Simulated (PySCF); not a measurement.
# KI: NMR shieldings, spin-spin couplings, relativistic core levels

Aim: compute the NMR shieldings, spin-spin couplings, relativistic core levels of KI (`[K][I]`).

Computed with PySCF 2.14.0 and routines of our own; the level stands in each step. Atoms count from 0.

**Experimental background.**

The equilibrium K–I distance is 5.7596 a₀ (about 3.0 Å) in a reference compilation [2]; as an equilibrium value, it compares directly with the minimum of a calculated potential curve. Other compiled values are a dipole moment of 10.82 D [3] and an electron affinity of 0.728 ± 0.01 eV [1].

The compiled bond energy is 326 kJ/mol [5]. Spin-orbit coupling lowers the ground level of the free iodine atom by about 0.3 eV, so a calculation that omits it overestimates the energy of dissociation into neutral atoms by about 30 kJ/mol. The enthalpy of formation of the gas from the elements at 298 K is −29.8 kcal/mol, an older compiled value [6].

For dissociation into K⁺ and I⁻, two compiled well depths disagree: 4.601 eV [4] and 0.1622 a.u., or about 4.4 eV [2]. The first is preferable, because the bond energy above, combined with the ionisation energy of potassium and the electron affinity of iodine, leads to about 4.7 eV. The second is an old value, a few percent too low.

Two further values are doubtful. The appearance potential of KI⁺ from the vapour, 8.2 ± 0.3 eV [7], lies about 1 eV above later ionisation energies. The ¹²⁷I quadrupole coupling, 60 MHz in magnitude [8], is an old, rough figure and probably too small.

Sources

[1] a printed reference work, on electron affinities of molecules and radicals
[2] a printed reference work, on semiempirical potential curves for alkali halide diatomics
[3] a printed reference work, on molecular shape, bond polarity and dipole moments
[4] a printed reference work, on ionic bond model for alkali halide molecules
[5] a printed reference work, on melting points, boiling points and bond dissociation energies
[6] a printed reference work, on thermodynamic tables of gaseous halides and elements
[7] a printed reference work, on appearance potentials of alkali halide vapours
[8] a printed reference work, on nuclear quadrupole coupling in diatomic halides

This is context; the session makes no direct comparison.

### Step 1. The starting structure

2 atoms, charge 0, multiplicity 1; geometry from: GFN2-xTB.

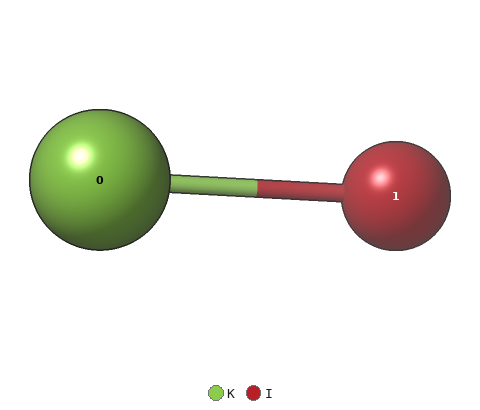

The starting geometry (potassium green, iodine red); sticks join atoms by distance alone.

### Step 2. Geometry optimisation at PBE0-D3(BJ)/def2-SVP

The job: settings as JSON, then the geometry in Å.

```
{"job": {"xc": "PBE0", "basis": "def2-SVP", "d3": "d3bj", "grid": 1, "maxiter": 30, "shake": 0.01, "kind": "geom"}, "charge": 0, "multiplicity": 1}
K      1.599780    -0.028640     0.001570
I     -1.582290    -0.000180    -0.013690
```

Command:

```sh
OMP_NUM_THREADS=1 python heavy_run.py task.json out
```

This one command runs all jobs of the session in turn.

The log of the run:

```text
step   0  E = -897.47061539  max force = 0.006235
step   1  E = -897.47141031  max force = 0.000660
step   2  E = -897.47140668  max force = 0.000151
step   3  E = -897.47140886  max force = 0.000118
optimisation converged
```

It took 3.8 s on 1 thread of Arm Neoverse V2, shared host; peak memory 0.26 GiB.

Relaxation path:

```
step  energy from step 0 (eV)  largest force component (eV/Å)
   0                   0.0000                          0.3206
   1                  -0.0216                          0.0339
   2                  -0.0215                          0.0078
   3                  -0.0216                          0.0061
```

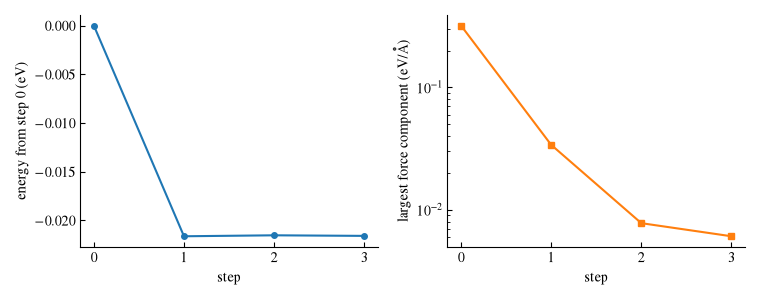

Energy and force, step by step.

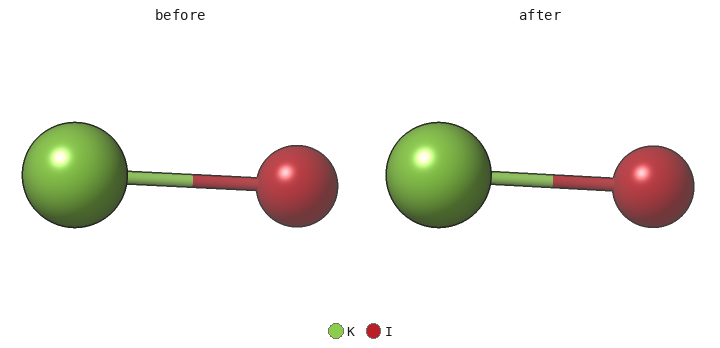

The geometry before (left) and after (right).

The bond:

```
 bond  before (Å)  after (Å)  change (Å)
K0–I1       3.182      3.075      -0.107
```

The end geometry stands in the next job.

```
                         at the end point         value
  point group (found at 0.08 Å tolerance)         Cinfv
rotational constants (GHz, main isotopes)  1.793, 1.793
                        dipole moment (D)         11.12
```

### Step 3. NMR shieldings: PBE0/pcJ-1 I:dyall-v2z K:dyall-v2z, spin–orbit

The job: settings as JSON, then the geometry in Å.

```
{"job": {"kind": "hnmr", "xc": "PBE0", "basis": {"default": "pcJ-1", "I": "dyall-v2z", "K": "dyall-v2z"}, "rel": "so"}, "charge": 0, "multiplicity": 1}
K      1.546168    -0.034308     0.004644
I     -1.528678     0.005488    -0.016764
```

Method: PBE0/pcJ-1 I:dyall-v2z K:dyall-v2z GIAO NMR shielding, X2C with spin-orbit coupling, screened-nuclear two-electron part, Gaussian nuclei, gas phase.

The log of the run:

```text
spin-free SCF
coarse grid: 15264 points
cycle   1  E = -7717.4633007540  dE = -3.559e-01  |g| = 3.554e-01  |ddm| = 1.088e+00
cycle   2  E = -7717.4651177045  dE = -1.817e-03  |g| = 4.028e-01  |ddm| = 1.232e+00
cycle   3  E = -7717.4962015165  dE = -3.108e-02  |g| = 5.232e-02  |ddm| = 5.713e-01
cycle   4  E = -7717.4962419690  dE = -4.045e-05  |g| = 1.542e-02  |ddm| = 5.022e-02
cycle   5  E = -7717.4963032936  dE = -6.132e-05  |g| = 1.648e-03  |ddm| = 2.407e-02
cycle   6  E = -7717.4963042070  dE = -9.134e-07  |g| = 5.958e-04  |ddm| = 3.495e-03
final grid: 26728 points
cycle   7  E = -7717.4970552519  dE = -3.960e-06  |g| = 3.433e-03  |ddm| = 1.696e-03
cycle   8  E = -7717.4970552679  dE = -1.605e-08  |g| = 4.911e-04  |ddm| = 1.004e-03
cycle   9  E = -7717.4970552848  dE = -1.691e-08  |g| = 4.178e-04  |ddm| = 8.949e-04
cycle  10  E = -7717.4970553186  dE = -3.380e-08  |g| = 3.161e-05  |ddm| = 4.201e-04
cycle  11  E = -7717.4970553187  dE = -1.182e-10  |g| = 1.446e-06  |ddm| = 2.734e-05
converged SCF energy = -7717.4970553187
two-component SCF
cycle   1  E = -7716.5629979551  dE = -7.717e+03  |FDS-SDF| = 1.219e+02
cycle   2  E = -7718.7323863051  dE = -2.169e+00  |FDS-SDF| = 3.990e-01
cycle   3  E = -7718.7330617516  dE = -6.754e-04  |FDS-SDF| = 1.393e-02
cycle   4  E = -7718.7330720984  dE = -1.035e-05  |FDS-SDF| = 7.554e-03
cycle   5  E = -7718.7330742202  dE = -2.122e-06  |FDS-SDF| = 1.378e-03
cycle   6  E = -7718.7330744677  dE = -2.475e-07  |FDS-SDF| = 3.068e-04
cycle   7  E = -7718.7330744926  dE = -2.489e-08  |FDS-SDF| = 5.152e-05
converged, E = -7718.7330744926

Field gradients (au) and densities at the nuclei (bohr^-3)
atom        Vxx        Vyy        Vzz        centre      nuclear mean
  0 K      0.1366     0.1366    -0.2732       4896.387       4895.758
  1 I     -0.6725    -0.6728     1.3453     246055.134     238249.258
without picture change
  1 I                            1.4476                    537963.266

Core orbital energies (eV)
atom   shell        mean    spread
  0 K  1s        -3553.266   0.000
  0 K  2s         -365.088   0.000
  0 K  3s          -39.358   0.000
  0 K  2p1/2      -291.137   0.000
  0 K  2p3/2      -288.260   0.007
  0 K  3p1/2       -21.669   0.000
  0 K  3p3/2       -21.391   0.048
  1 I  1s       -33015.760   0.000
  1 I  2s        -5123.123   0.000
  1 I  3s        -1042.116   0.000
  1 I  4s         -184.559   0.000
  1 I  5s          -16.159   0.000
  1 I  2p1/2     -4802.946   0.000
  1 I  2p3/2     -4504.758   0.004
  1 I  3p1/2      -909.605   0.000
  1 I  3p3/2      -852.907   0.013
  1 I  4p1/2      -137.742   0.000
  1 I  4p3/2      -126.657   0.047
  1 I  3d3/2      -620.180   0.013
  1 I  3d5/2      -608.417   0.017
  1 I  4d3/2       -50.947   0.061
  1 I  4d5/2       -49.197   0.080

vertical triplet (scalar unrestricted SCF): 3.707 eV

Shielding tensors (ppm)
atom      isotropic    diamagn.    paramagn.     s11        s22        s33       span
  0 K      1240.62     1303.01      -62.38    1178.60    1178.61    1364.66     186.06
  1 I      6610.41     5089.19     1521.22    6540.44    6540.44    6750.36     209.91
```

Wall time 47 s (1 thread of Arm Neoverse V2, shared host); peak memory 0.94 GiB.

In short:

```
                       quantity       value
energy from spin-orbit coupling  -1.2360 Eh
```

### Step 4. Spin-spin couplings: PBE0/pcJ-1 I:dyall-v2z K:dyall-v2z, spin–orbit

The job: settings as JSON, then the geometry in Å.

```
{"job": {"kind": "hj", "xc": "PBE0", "basis": {"default": "pcJ-1", "I": "dyall-v2z", "K": "dyall-v2z"}, "rel": "so", "atoms": [1]}, "charge": 0, "multiplicity": 1}
K      1.546168    -0.034308     0.004644
I     -1.528678     0.005488    -0.016764
```

With the program's defaults for keys left out, this is: PBE0/pcJ-1 I:dyall-v2z K:dyall-v2z indirect spin-spin coupling, X2C with spin-orbit coupling, screened-nuclear two-electron part, Gaussian nuclei, gas phase.

The log of the run:

```text
spin-free SCF
coarse grid: 15264 points
cycle   1  E = -7717.4633007540  dE = -3.559e-01  |g| = 3.554e-01  |ddm| = 1.088e+00
cycle   2  E = -7717.4651177045  dE = -1.817e-03  |g| = 4.028e-01  |ddm| = 1.232e+00
cycle   3  E = -7717.4962015165  dE = -3.108e-02  |g| = 5.232e-02  |ddm| = 5.713e-01
cycle   4  E = -7717.4962419690  dE = -4.045e-05  |g| = 1.542e-02  |ddm| = 5.022e-02
cycle   5  E = -7717.4963032936  dE = -6.132e-05  |g| = 1.648e-03  |ddm| = 2.407e-02
cycle   6  E = -7717.4963042070  dE = -9.134e-07  |g| = 5.958e-04  |ddm| = 3.495e-03
final grid: 26728 points
cycle   7  E = -7717.4970552519  dE = -3.960e-06  |g| = 3.433e-03  |ddm| = 1.696e-03
cycle   8  E = -7717.4970552679  dE = -1.605e-08  |g| = 4.911e-04  |ddm| = 1.004e-03
cycle   9  E = -7717.4970552848  dE = -1.691e-08  |g| = 4.178e-04  |ddm| = 8.949e-04
cycle  10  E = -7717.4970553186  dE = -3.380e-08  |g| = 3.161e-05  |ddm| = 4.201e-04
cycle  11  E = -7717.4970553187  dE = -1.182e-10  |g| = 1.446e-06  |ddm| = 2.734e-05
converged SCF energy = -7717.4970553187
two-component SCF
cycle   1  E = -7716.5629979551  dE = -7.717e+03  |FDS-SDF| = 1.219e+02
cycle   2  E = -7718.7323863051  dE = -2.169e+00  |FDS-SDF| = 3.990e-01
cycle   3  E = -7718.7330617516  dE = -6.754e-04  |FDS-SDF| = 1.393e-02
cycle   4  E = -7718.7330720984  dE = -1.035e-05  |FDS-SDF| = 7.554e-03
cycle   5  E = -7718.7330742202  dE = -2.122e-06  |FDS-SDF| = 1.378e-03
cycle   6  E = -7718.7330744677  dE = -2.475e-07  |FDS-SDF| = 3.068e-04
cycle   7  E = -7718.7330744926  dE = -2.489e-08  |FDS-SDF| = 5.152e-05
converged, E = -7718.7330744926

Indirect spin-spin couplings
  i        j     bonds      J/Hz   K/1e19 T2/J   anisotropy/Hz
  1 127I    0  39K    1       10.06       89.01        94.4
```

Wall time 36 s (1 thread of Arm Neoverse V2, shared host); peak memory 0.6 GiB.

In short:

```
                       quantity       value
energy from spin-orbit coupling  -1.2360 Eh
```

### Step 5. Relativistic core levels: PBE0/pcJ-1 I:dyall-v2z K:dyall-v2z, spin–orbit

The job: settings as JSON, then the geometry in Å.

```
{"job": {"kind": "hxps", "xc": "PBE0", "basis": {"default": "pcJ-1", "I": "dyall-v2z", "K": "dyall-v2z"}, "rel": "so", "holes": [[1, "3d"], [1, "4d"]]}, "charge": 0, "multiplicity": 1}
K      1.546168    -0.034308     0.004644
I     -1.528678     0.005488    -0.016764
```

Method: PBE0/pcJ-1 I:dyall-v2z K:dyall-v2z core ionisation, delta-SCF with one localised hole, X2C with spin-orbit coupling, screened-nuclear two-electron part, Gaussian nuclei, gas phase.

The log of the run:

```text
spin-free SCF
coarse grid: 15264 points
cycle   1  E = -7717.4633007540  dE = -3.559e-01  |g| = 3.554e-01  |ddm| = 1.088e+00
cycle   2  E = -7717.4651177045  dE = -1.817e-03  |g| = 4.028e-01  |ddm| = 1.232e+00
cycle   3  E = -7717.4962015165  dE = -3.108e-02  |g| = 5.232e-02  |ddm| = 5.713e-01
cycle   4  E = -7717.4962419690  dE = -4.045e-05  |g| = 1.542e-02  |ddm| = 5.022e-02
cycle   5  E = -7717.4963032936  dE = -6.132e-05  |g| = 1.648e-03  |ddm| = 2.407e-02
cycle   6  E = -7717.4963042070  dE = -9.134e-07  |g| = 5.958e-04  |ddm| = 3.495e-03
final grid: 26728 points
cycle   7  E = -7717.4970552519  dE = -3.960e-06  |g| = 3.433e-03  |ddm| = 1.696e-03
cycle   8  E = -7717.4970552679  dE = -1.605e-08  |g| = 4.911e-04  |ddm| = 1.004e-03
cycle   9  E = -7717.4970552848  dE = -1.691e-08  |g| = 4.178e-04  |ddm| = 8.949e-04
cycle  10  E = -7717.4970553186  dE = -3.380e-08  |g| = 3.161e-05  |ddm| = 4.201e-04
cycle  11  E = -7717.4970553187  dE = -1.182e-10  |g| = 1.446e-06  |ddm| = 2.734e-05
converged SCF energy = -7717.4970553187
two-component SCF
cycle   1  E = -7716.5629979551  dE = -7.717e+03  |FDS-SDF| = 1.219e+02
cycle   2  E = -7718.7323863051  dE = -2.169e+00  |FDS-SDF| = 3.990e-01
cycle   3  E = -7718.7330617516  dE = -6.754e-04  |FDS-SDF| = 1.393e-02
cycle   4  E = -7718.7330720984  dE = -1.035e-05  |FDS-SDF| = 7.554e-03
cycle   5  E = -7718.7330742202  dE = -2.122e-06  |FDS-SDF| = 1.378e-03
cycle   6  E = -7718.7330744677  dE = -2.475e-07  |FDS-SDF| = 3.068e-04
cycle   7  E = -7718.7330744926  dE = -2.489e-08  |FDS-SDF| = 5.152e-05
converged, E = -7718.7330744926

Field gradients (au) and densities at the nuclei (bohr^-3)
atom        Vxx        Vyy        Vzz        centre      nuclear mean
  0 K      0.1366     0.1366    -0.2732       4896.387       4895.758
  1 I     -0.6725    -0.6728     1.3453     246055.134     238249.258
without picture change
  1 I                            1.4476                    537963.266

Core orbital energies (eV)
atom   shell        mean    spread
  0 K  1s        -3553.266   0.000
  0 K  2s         -365.088   0.000
  0 K  3s          -39.358   0.000
  0 K  2p1/2      -291.137   0.000
  0 K  2p3/2      -288.260   0.007
  0 K  3p1/2       -21.669   0.000
  0 K  3p3/2       -21.391   0.048
  1 I  1s       -33015.760   0.000
  1 I  2s        -5123.123   0.000
  1 I  3s        -1042.116   0.000
  1 I  4s         -184.559   0.000
  1 I  5s          -16.159   0.000
  1 I  2p1/2     -4802.946   0.000
  1 I  2p3/2     -4504.758   0.004
  1 I  3p1/2      -909.605   0.000
  1 I  3p3/2      -852.907   0.013
  1 I  4p1/2      -137.742   0.000
  1 I  4p3/2      -126.657   0.047
  1 I  3d3/2      -620.180   0.013
  1 I  3d5/2      -608.417   0.017
  1 I  4d3/2       -50.947   0.061
  1 I  4d5/2       -49.197   0.080

hole in 3d5/2 of atom 1
cycle   1  E = -7695.2169838822  dE = -7.695e+03  |FDS-SDF| = 4.793e+00
cycle   2  E = -7695.5152545691  dE = -2.983e-01  |FDS-SDF| = 3.469e+00
cycle   3  E = -7695.9217244300  dE = -4.065e-01  |FDS-SDF| = 8.018e-02
cycle   4  E = -7695.9220643911  dE = -3.400e-04  |FDS-SDF| = 1.882e-02
cycle   5  E = -7695.9220829792  dE = -1.859e-05  |FDS-SDF| = 1.884e-03
cycle   6  E = -7695.9220835265  dE = -5.473e-07  |FDS-SDF| = 5.810e-04
cycle   7  E = -7695.9220835923  dE = -6.575e-08  |FDS-SDF| = 5.350e-05
converged, E = -7695.9220835923
hole in 4d5/2 of atom 1
cycle   1  E = -7716.5640310296  dE = -7.717e+03  |FDS-SDF| = 1.264e+00
cycle   2  E = -7716.6781302760  dE = -1.141e-01  |FDS-SDF| = 1.238e+00
cycle   3  E = -7716.7756158494  dE = -9.749e-02  |FDS-SDF| = 1.082e-01
cycle   4  E = -7716.7777140009  dE = -2.098e-03  |FDS-SDF| = 5.961e-03
cycle   5  E = -7716.7777189415  dE = -4.941e-06  |FDS-SDF| = 1.034e-03
cycle   6  E = -7716.7777192605  dE = -3.190e-07  |FDS-SDF| = 1.961e-04
cycle   7  E = -7716.7777192698  dE = -9.339e-09  |FDS-SDF| = 8.214e-05
converged, E = -7716.7777192698

Core binding energies (eV)
atom   line    delta-SCF   -orbital   splitting
  1 I  3d5/2     620.714     608.42    11.763
  1 I  4d5/2      53.186      49.20      1.75
```

Run time: 34 s. Hardware: 1 thread of Arm Neoverse V2, shared host; peak memory 0.72 GiB.

From this job:

```
                       quantity       value
energy from spin-orbit coupling  -1.2360 Eh
```

### Step 6. NMR shieldings: PBE0/pcJ-1 I:dyall-v2z K:dyall-v2z, non-relativistic

The job: settings as JSON, then the geometry in Å.

```
{"job": {"kind": "hnmr", "xc": "PBE0", "basis": {"default": "pcJ-1", "I": "dyall-v2z", "K": "dyall-v2z"}, "rel": "nr"}, "charge": 0, "multiplicity": 1}
K      1.546168    -0.034308     0.004644
I     -1.528678     0.005488    -0.016764
```

Level: PBE0/pcJ-1 I:dyall-v2z K:dyall-v2z GIAO NMR shielding, non-relativistic, Gaussian nuclei, gas phase.

The log of the run:

```text
non-relativistic SCF
coarse grid: 15264 points
cycle   1  E = -7519.7844223693  dE = -2.459e+02  |g| = 8.496e+00  |ddm| = 2.519e+00
cycle   2  E = -7519.9363710276  dE = -1.519e-01  |g| = 2.125e+00  |ddm| = 9.100e-01
cycle   3  E = -7519.9867978720  dE = -5.043e-02  |g| = 7.038e-01  |ddm| = 5.787e-01
cycle   4  E = -7520.0010189328  dE = -1.422e-02  |g| = 1.123e-01  |ddm| = 3.535e-01
cycle   5  E = -7520.0022395690  dE = -1.221e-03  |g| = 1.151e-02  |ddm| = 1.311e-01
cycle   6  E = -7520.0022727036  dE = -3.313e-05  |g| = 1.589e-03  |ddm| = 2.179e-02
cycle   7  E = -7520.0022733871  dE = -6.836e-07  |g| = 3.102e-04  |ddm| = 2.212e-03
final grid: 26728 points
cycle   8  E = -7520.0024748012  dE = -1.500e-07  |g| = 4.292e-04  |ddm| = 1.468e-03
cycle   9  E = -7520.0024748071  dE = -5.872e-09  |g| = 2.496e-04  |ddm| = 6.833e-04
cycle  10  E = -7520.0024748181  dE = -1.100e-08  |g| = 9.048e-05  |ddm| = 3.547e-04
cycle  11  E = -7520.0024748188  dE = -6.694e-10  |g| = 1.446e-05  |ddm| = 5.190e-05
converged SCF energy = -7520.0024748188
check of the scalar solution
cycle   1  E = -7520.0024748188  dE = -7.520e+03  |FDS-SDF| = 1.446e-05
cycle   2  E = -7520.0024748188  dE =  2.638e-11  |FDS-SDF| = 8.803e-06
converged, E = -7520.0024748188

Field gradients (au) and densities at the nuclei (bohr^-3)
atom        Vxx        Vyy        Vzz        centre      nuclear mean
  0 K      0.1409     0.1409    -0.2819       4476.327       4475.829
  1 I     -0.5217    -0.5220     1.0437     104142.448     103766.196

Core orbital energies (eV)
atom   shell        mean    spread
  0 K  1s        -3537.725   0.000
  0 K  2s         -362.266   0.000
  0 K  3s          -39.063   0.000
  0 K  2p         -289.143   0.011
  0 K  3p          -21.531   0.062
  1 I  1s       -31738.750   0.000
  1 I  2s        -4803.243   0.000
  1 I  3s         -974.694   0.000
  1 I  4s         -171.052   0.000
  1 I  5s          -14.862   0.000
  1 I  2p        -4511.002   0.006
  1 I  3p         -851.359   0.018
  1 I  4p         -127.310   0.065
  1 I  3d         -622.838   0.016
  1 I  4d          -52.412   0.082

Shielding tensors (ppm)
atom      isotropic    diamagn.    paramagn.     s11        s22        s33       span
  0 K      1223.87     1327.24     -103.37    1169.35    1169.35    1332.92     163.56
  1 I      5350.25     5506.44     -156.20    5270.86    5270.88    5509.00     238.13
```

Run time: 11 s. Hardware: 1 thread of Arm Neoverse V2, shared host; peak memory 0.81 GiB.

### Step 7. Spin-spin couplings: PBE0/pcJ-1 I:dyall-v2z K:dyall-v2z, non-relativistic

The job: settings as JSON, then the geometry in Å.

```
{"job": {"kind": "hj", "xc": "PBE0", "basis": {"default": "pcJ-1", "I": "dyall-v2z", "K": "dyall-v2z"}, "rel": "nr", "atoms": [1]}, "charge": 0, "multiplicity": 1}
K      1.546168    -0.034308     0.004644
I     -1.528678     0.005488    -0.016764
```

Level: PBE0/pcJ-1 I:dyall-v2z K:dyall-v2z indirect spin-spin coupling, non-relativistic, Gaussian nuclei, gas phase.

The log of the run:

```text
non-relativistic SCF
coarse grid: 15264 points
cycle   1  E = -7519.7844223693  dE = -2.459e+02  |g| = 8.496e+00  |ddm| = 2.519e+00
cycle   2  E = -7519.9363710276  dE = -1.519e-01  |g| = 2.125e+00  |ddm| = 9.100e-01
cycle   3  E = -7519.9867978720  dE = -5.043e-02  |g| = 7.038e-01  |ddm| = 5.787e-01
cycle   4  E = -7520.0010189328  dE = -1.422e-02  |g| = 1.123e-01  |ddm| = 3.535e-01
cycle   5  E = -7520.0022395690  dE = -1.221e-03  |g| = 1.151e-02  |ddm| = 1.311e-01
cycle   6  E = -7520.0022727036  dE = -3.313e-05  |g| = 1.589e-03  |ddm| = 2.179e-02
cycle   7  E = -7520.0022733871  dE = -6.836e-07  |g| = 3.102e-04  |ddm| = 2.212e-03
final grid: 26728 points
cycle   8  E = -7520.0024748012  dE = -1.500e-07  |g| = 4.292e-04  |ddm| = 1.468e-03
cycle   9  E = -7520.0024748071  dE = -5.872e-09  |g| = 2.496e-04  |ddm| = 6.833e-04
cycle  10  E = -7520.0024748181  dE = -1.100e-08  |g| = 9.048e-05  |ddm| = 3.547e-04
cycle  11  E = -7520.0024748188  dE = -6.694e-10  |g| = 1.446e-05  |ddm| = 5.190e-05
converged SCF energy = -7520.0024748188
two-component SCF
cycle   1  E = -7520.0024748188  dE = -7.520e+03  |FDS-SDF| = 1.446e-05
cycle   2  E = -7520.0024748188  dE =  3.183e-11  |FDS-SDF| = 8.804e-06
converged, E = -7520.0024748188

Indirect spin-spin couplings
  i        j     bonds      J/Hz   K/1e19 T2/J   anisotropy/Hz
  1 127I    0  39K    1        8.25       72.94       101.6
```

Wall time 24 s (1 thread of Arm Neoverse V2, shared host); peak memory 0.56 GiB.

(Continued in part 2 of 2.)
